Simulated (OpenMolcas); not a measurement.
**A workflow on quartet HS**

Aim: the energy (UHF/3-21G), then the energy (CASSCF(3,3)/3-21G), then a single-point energy (CASPT2(3,3)/3-21G), then a single-point energy (NEVPT2(3,3)/3-21G), then the energy (MRCI(3,3)/3-21G) of quartet HS. 

The results are computed with OpenMolcas 26.06.

**What is known from experiment.**

HS is a diatomic radical with a single S–H σ bond and an unpaired electron in a π orbital that is essentially a sulfur 3p lone-pair orbital. All values here are taken from reference works.

The ground-state bond length is 1.341 Å [9], in line with the usual equilibrium distance. The harmonic frequency of the same state is 2697.0 cm⁻¹ [9]; this is an older value, and later measurements run from about the same figure to some 15 cm⁻¹ above it. The bond dissociation energy D₀ is given as 3.53 eV [8], which is low against the usual value of about 3.6 eV. As a D₀, it is smaller than the well depth of a calculated potential curve by the zero-point energy, about 0.17 eV.

The bond is only weakly polar, with a dipole moment of 0.758 D [7].

Removing an electron from the π shell takes 10.4219 ± 0.0004 eV [4]. Adding one fills that shell and gives closed-shell HS⁻; the electron affinity is listed as 2.319 ± 0.01 eV [5] and as 2.314 eV [6], a difference that lies within the uncertainty of the first.

For the gas-phase enthalpy of formation, the values are 143.0 ± 0.8 kJ/mol at 298 K [3], 138.5 ± 8 kJ/mol at 298 K [2] and 145 ± 20 kJ/mol [1]. They span 6.5 kJ/mol and agree within their uncertainties, the first being much the most tightly bounded.

Sources

[1] a printed reference work, on thermochemical and electrochemical data tables
[2] a printed reference work, on heats of formation of free radicals
[3] a printed reference work, on enthalpies of formation of free radicals
[4] a printed reference work, on ionisation energies of gas-phase atoms and small molecules
[5] a printed reference work, on electron affinities from negative-ion charge transfer reactions
[6] a printed reference work, on electron affinities and ionization of atoms and molecules
[7] a printed reference work, on electric dipole moments of small molecules
[8] a printed reference work, on spectroscopic constants of diatomic molecules
[9] a printed reference work, on ab initio calculations of small molecule properties

This is context; the session makes no direct comparison.

## Step 1: The structure to begin with

HS has 2 atoms, charge 0, and is taken as a quartet. SMILES of the parent species: `[SH]`. The shape is that of a GFN2-xTB optimisation. That shape belongs to the parent species and isn't relaxed for this state.

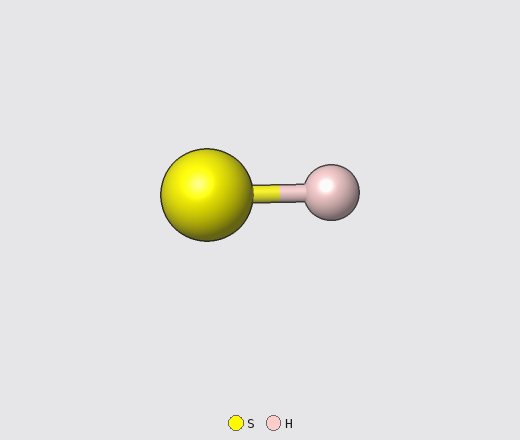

The structure, seen from a chosen angle (sulfur yellow, hydrogen pink).

## Step 2: The energy at UHF/3-21G (run 1)

File step1.inp:

```
* HS Hartree-Fock

&gateway
  baslib=$CurrDir
  coord
  2
  angstrom
  S        0.568010      -0.185670       0.292090
  H       -0.568010       0.185670      -0.292090
  basis=3-21G
  group=NoSym

&seward

&scf
  uhf
  spin=4
  scramble=0.25
  prorbitals=1 1
```

The basis set 3-21G is read from a file made from the Basis Set Exchange's data (not shown).

Started as:

```sh
$ export MOLCAS_MEM=1860
$ pymolcas step1.inp > step1.log
```

Log:

```text
--- Start Module: gateway ---
[...]
--- Stop Module: gateway /rc=_RC_ALL_IS_WELL_ ---
--- Start Module: seward ---
[...]
      Basis functions           15
--- Stop Module: seward /rc=_RC_ALL_IS_WELL_ ---
--- Start Module: scf ---
[...]
       Convergence after  13 Iterations
[...]
::    Total SCF energy                               -395.9003616553
[...]
      Total spin, S                                     1.5001257287
[...]
      Total electronic charge=   17.000000
      Total            charge=   -0.000000
[...]
      Dipole Moment (debye):
      Origin of the operator (angstrom)=    0.5333   -0.1743    0.2742
                   X=  8.9669E-01               Y= -2.9311E-01               Z=  4.6111E-01           Total=  1.0500E+00
      Quadrupole Moment (debye*angstrom):
[...]
--- Stop Module: scf /rc=_RC_ALL_IS_WELL_ ---
[...]
```

Run time: 1.7 s. Hardware: 1 thread of Arm Neoverse V1, shared host; peak memory 0.37 GiB.

## Step 3: The energy at CASSCF(3,3)/3-21G (run 2)

File step2.inp:

```
* HS CASSCF

&GATEWAY
  BasLib=$CurrDir
  Coord
  2
  angstrom
  S        0.568010      -0.185670       0.292090
  H       -0.568010       0.185670      -0.292090
  Basis=3-21G
  Group=NoSym

&SEWARD

&RASSCF
  FileOrb=$CurrDir/step1.UnaOrb
  Spin=4
  Nactel=3 0 0
  Inactive=7
  Ras2=3
  OrbListing=Nothing
```

The basis set 3-21G is read from a file made from the Basis Set Exchange's data (not shown).

Started as:

```sh
$ export MOLCAS_MEM=1860
$ pymolcas step2.inp > step2.log
```

Log:

```text
--- Start Module: gateway ---
[...]
--- Stop Module: gateway /rc=_RC_ALL_IS_WELL_ ---
--- Start Module: seward ---
[...]
      Basis functions           15
--- Stop Module: seward /rc=_RC_ALL_IS_WELL_ ---
--- Start Module: rasscf ---
[...]
      Number of active orbitals                  3
[...]
      Spin quantum number                      1.5
[...]
      Active orbitals                            3
[...]
      Number of CSFs                             1
[...]
      Number of root(s) required                 1
[...]
      Convergence after  5 iterations
[...]
      printout of CI-coefficients larger than  0.05 for root  1
      energy=    -395.900083
      conf/sym  111     Coeff  Weight
             1  uuu   1.00000 1.00000
      Natural orbitals and occupation numbers for root  1
      sym 1:   1.000000   1.000000   1.000000
      ************************************************************************************************************************
      *                                                    Final results                                                     *
[...]
::    RASSCF root number  1 Total energy:   -395.90008314
[...]
      Total electronic charge=   17.000000
      Total            charge=   -0.000000
[...]
      Dipole Moment (debye):
      Origin of the operator (angstrom)=    0.5333   -0.1743    0.2742
                   X=  9.0580E-01               Y= -2.9612E-01               Z=  4.6577E-01           Total=  1.0607E+00
      Quadrupole Moment (debye*angstrom):
[...]
--- Stop Module: rasscf /rc=_RC_ALL_IS_WELL_ ---
[...]
```

It took 1.6 s on 1 thread of Arm Neoverse V1, shared host; peak memory 0.37 GiB.

## Step 4: The energy at CASPT2(3,3)/3-21G (run 3)

File step3.input:

```
>>> EXPORT MOLCAS_PRINT=2
&GATEWAY
BasLib
$CurrDir
Coord
2
angstrom
S        0.568010      -0.185670       0.292090
H       -0.568010       0.185670      -0.292090
Basis
3-21G
Group
NoSym
&SEWARD
&RASSCF
FileOrb
$CurrDir/step2.RasOrb
Spin
4
Nactel
3 0 0
Inactive
7
Ras2
3
OrbListing
Nothing
&CASPT2
Imaginary
0.1
Frozen
5
```

The basis set 3-21G is read from a file made from the Basis Set Exchange's data (not shown).

Started as:

```sh
$ export MOLCAS_MEM=1860
$ pymolcas step3.input > step3.log
```

Log:

```text
--- Start Module: gateway ---
[...]
--- Stop Module: gateway /rc=_RC_ALL_IS_WELL_ ---
[...]
      Basis functions           15
[...]
--- Start Module: rasscf ---
[...]
      Number of active orbitals                  3
[...]
      Spin quantum number                      1.5
[...]
      Active orbitals                            3
[...]
      Number of CSFs                             1
[...]
      Number of root(s) required                 1
[...]
      Convergence after  4 iterations
[...]
      printout of CI-coefficients larger than  0.05 for root  1
      energy=    -395.900083
      conf/sym  111     Coeff  Weight
             1  uuu   1.00000 1.00000
      Natural orbitals and occupation numbers for root  1
      sym 1:   1.000000   1.000000   1.000000
      ************************************************************************************************************************
      *                                                    Final results                                                     *
[...]
::    RASSCF root number  1 Total energy:   -395.90008314
[...]
      Total electronic charge=   17.000000
      Total            charge=   -0.000000
[...]
      Dipole Moment (debye):
      Origin of the operator (angstrom)=    0.5333   -0.1743    0.2742
                   X=  9.0577E-01               Y= -2.9609E-01               Z=  4.6577E-01           Total=  1.0607E+00
      Quadrupole Moment (debye*angstrom):
[...]
--- Stop Module: rasscf /rc=_RC_ALL_IS_WELL_ ---
--- Start Module: caspt2 ---
[...]
      E2 (Variational):          -0.0261634985
      Total energy:            -395.9262466373
[...]
      Reference weight:           0.98957
[...]
::    CASPT2 Root  1     Total energy:   -395.92624664
[...]
--- Stop Module: caspt2 /rc=_RC_ALL_IS_WELL_ ---
[...]
```

Wall time 1.7 s (1 thread of Arm Neoverse V1, shared host); peak memory 0.37 GiB.

## Step 5: A single-point energy at NEVPT2(3,3)/3-21G (run 4)

File step4.input:

```
* HS NEVPT2
&GATEWAY
BasLib=$CurrDir
Coord
2
angstrom
S        0.568010      -0.185670       0.292090
H       -0.568010       0.185670      -0.292090
Basis=3-21G
Group=NoSym
&SEWARD
&RASSCF
FileOrb=$CurrDir/step2.RasOrb
Spin=4
Nactel=3 0 0
Inactive=7
Ras2=3
OrbListing=Nothing
&CASPT2
SC-NEVPT2
Frozen=5
```

The basis set 3-21G is read from a file made from the Basis Set Exchange's data (not shown).

Started as:

```sh
$ export MOLCAS_MEM=1860
$ pymolcas step4.input > step4.log
```

Log:

```text
--- Start Module: gateway ---

                                              &GATEWAY

                       available to each process: 1.9 GB of memory, 1 thread

 Basis Set     1 Label: S.3-21G
 Basis set is read from library:.
 basistype.tbl is not found

 Basis Set     2 Label: H.3-21G
 Basis set is read from library:.
 basistype.tbl is not found

++    Symmetry information:
      ---------------------

                    Character Table for C1

[... 177 lines left out ...]
      Note: transformation to natural orbitals
[... 7 lines left out ...]
      Natural orbitals and occupation numbers for root  1
[... 20 lines left out ...]
      Final state energy(ies):
[... 60 lines left out ...]
      Natural orbitals for root   1 are written to the RASORB.1 file
[... 75 lines left out ...]
 Compute H0 matrices for state    1
[... 14 lines left out ...]
--- Stop Module: caspt2 /rc=-6 ---

.########################.
.# Non-zero return code #.
.########################.

    Timing: Wall=1.50 User=1.11 System=0.38
```

Wall time 1.7 s (1 thread of Arm Neoverse V1, shared host); peak memory 0.37 GiB.

The job broke off with an error.

## Step 6: The energy at MRCI(3,3)/3-21G (run 5)

File step5.input:

```
&GATEWAY
 BasLib=$CurrDir
 Coord
 2
 angstrom
 S        0.568010      -0.185670       0.292090
 H       -0.568010       0.185670      -0.292090
 Basis=3-21G
 Group=NoSym

&SEWARD

&RASSCF
 FileOrb=$CurrDir/step2.RasOrb
 Spin=4
 Nactel=3 0 0
 Inactive=7
 Ras2=3
 OrbListing=Nothing

&MOTRA
 LumOrb
 Frozen=5

&GUGA
 Electrons=7
 Spin=4
 Inactive=2
 Active=3
 CIAll=1

&MRCI
 SDCI
```

The basis set 3-21G is read from a file made from the Basis Set Exchange's data (not shown).

Started as:

```sh
$ export MOLCAS_MEM=1860
$ pymolcas step5.input > step5.log
```

Log:

```text
--- Start Module: gateway ---
[...]
--- Stop Module: gateway /rc=_RC_ALL_IS_WELL_ ---
[...]
      Basis functions           15
[...]
      Number of active orbitals                  3
[...]
      Spin quantum number                      1.5
[...]
      Active orbitals                            3
[...]
      Number of CSFs                             1
[...]
      Number of root(s) required                 1
[...]
      Convergence after  4 iterations
[...]
      printout of CI-coefficients larger than  0.05 for root  1
      energy=    -395.900083
      conf/sym  111     Coeff  Weight
             1  uuu   1.00000 1.00000
      Natural orbitals and occupation numbers for root  1
      sym 1:   1.000000   1.000000   1.000000
      ************************************************************************************************************************
      *                                                    Final results                                                     *
[...]
::    RASSCF root number  1 Total energy:   -395.90008314
[...]
      Dipole Moment (debye):
      Origin of the operator (angstrom)=    0.5333   -0.1743    0.2742
                   X=  9.0577E-01               Y= -2.9609E-01               Z=  4.6577E-01           Total=  1.0607E+00
      Quadrupole Moment (debye*angstrom):
[...]
--- Start Module: guga ---
[...]
--- Stop Module: guga /rc=_RC_ALL_IS_WELL_ ---
--- Start Module: mrci ---
[...]
       (But an ACPF correction will be computed)
       USE THE DEFAULT ACPF G-VALUE GFAC=  0.28571428571428570
[...]
                      CI ENERGY:  -395.93281212
[...]
                ACPF CORRECTION:    -0.00040581
[...]
      Total electronic charge=   17.000000
      Total            charge=   -0.000000
[...]
     ACPF CORRECTION:     -0.00040581
[...]
  CI State   1     Total energy:   -395.93281212     QDav:     -0.00057097     QACPF:     -0.00040581
[...]
```

Wall time 1.8 s (1 thread of Arm Neoverse V1, shared host); peak memory 0.37 GiB.

## Step 7: Summary of results

| quantity | value |
| --- | --- |
| run 1, UHF/3-21G: total energy | -395.90036 Eh |
| run 1, UHF/3-21G: dipole moment | 1.05 D |
| run 1, UHF/3-21G: HOMO energy (highest over α and β) | -3.96 eV |
| run 1, UHF/3-21G: LUMO energy (lowest over α and β) | -0.41 eV |
| run 1, UHF/3-21G: ⟨S²⟩ | 3.751 |
| run 2, CASSCF(3,3)/3-21G: total energy | -395.90008 Eh |
| run 2, CASSCF(3,3)/3-21G: dipole moment (CASSCF density) | 1.06 D |
| run 3, CASPT2(3,3)/3-21G: total energy | -395.92625 Eh |
| run 3, CASPT2(3,3)/3-21G: dipole moment (CASSCF density) | 1.06 D |
| run 5, MRCI(3,3)/3-21G: total energy | -395.93281 Eh |
| run 5, MRCI(3,3)/3-21G: dipole moment (CASSCF density) | 1.06 D |
| run 4, NEVPT2(3,3)/3-21G | no result (crashed) |

In words: 1 of the 5 runs gave no usable result.
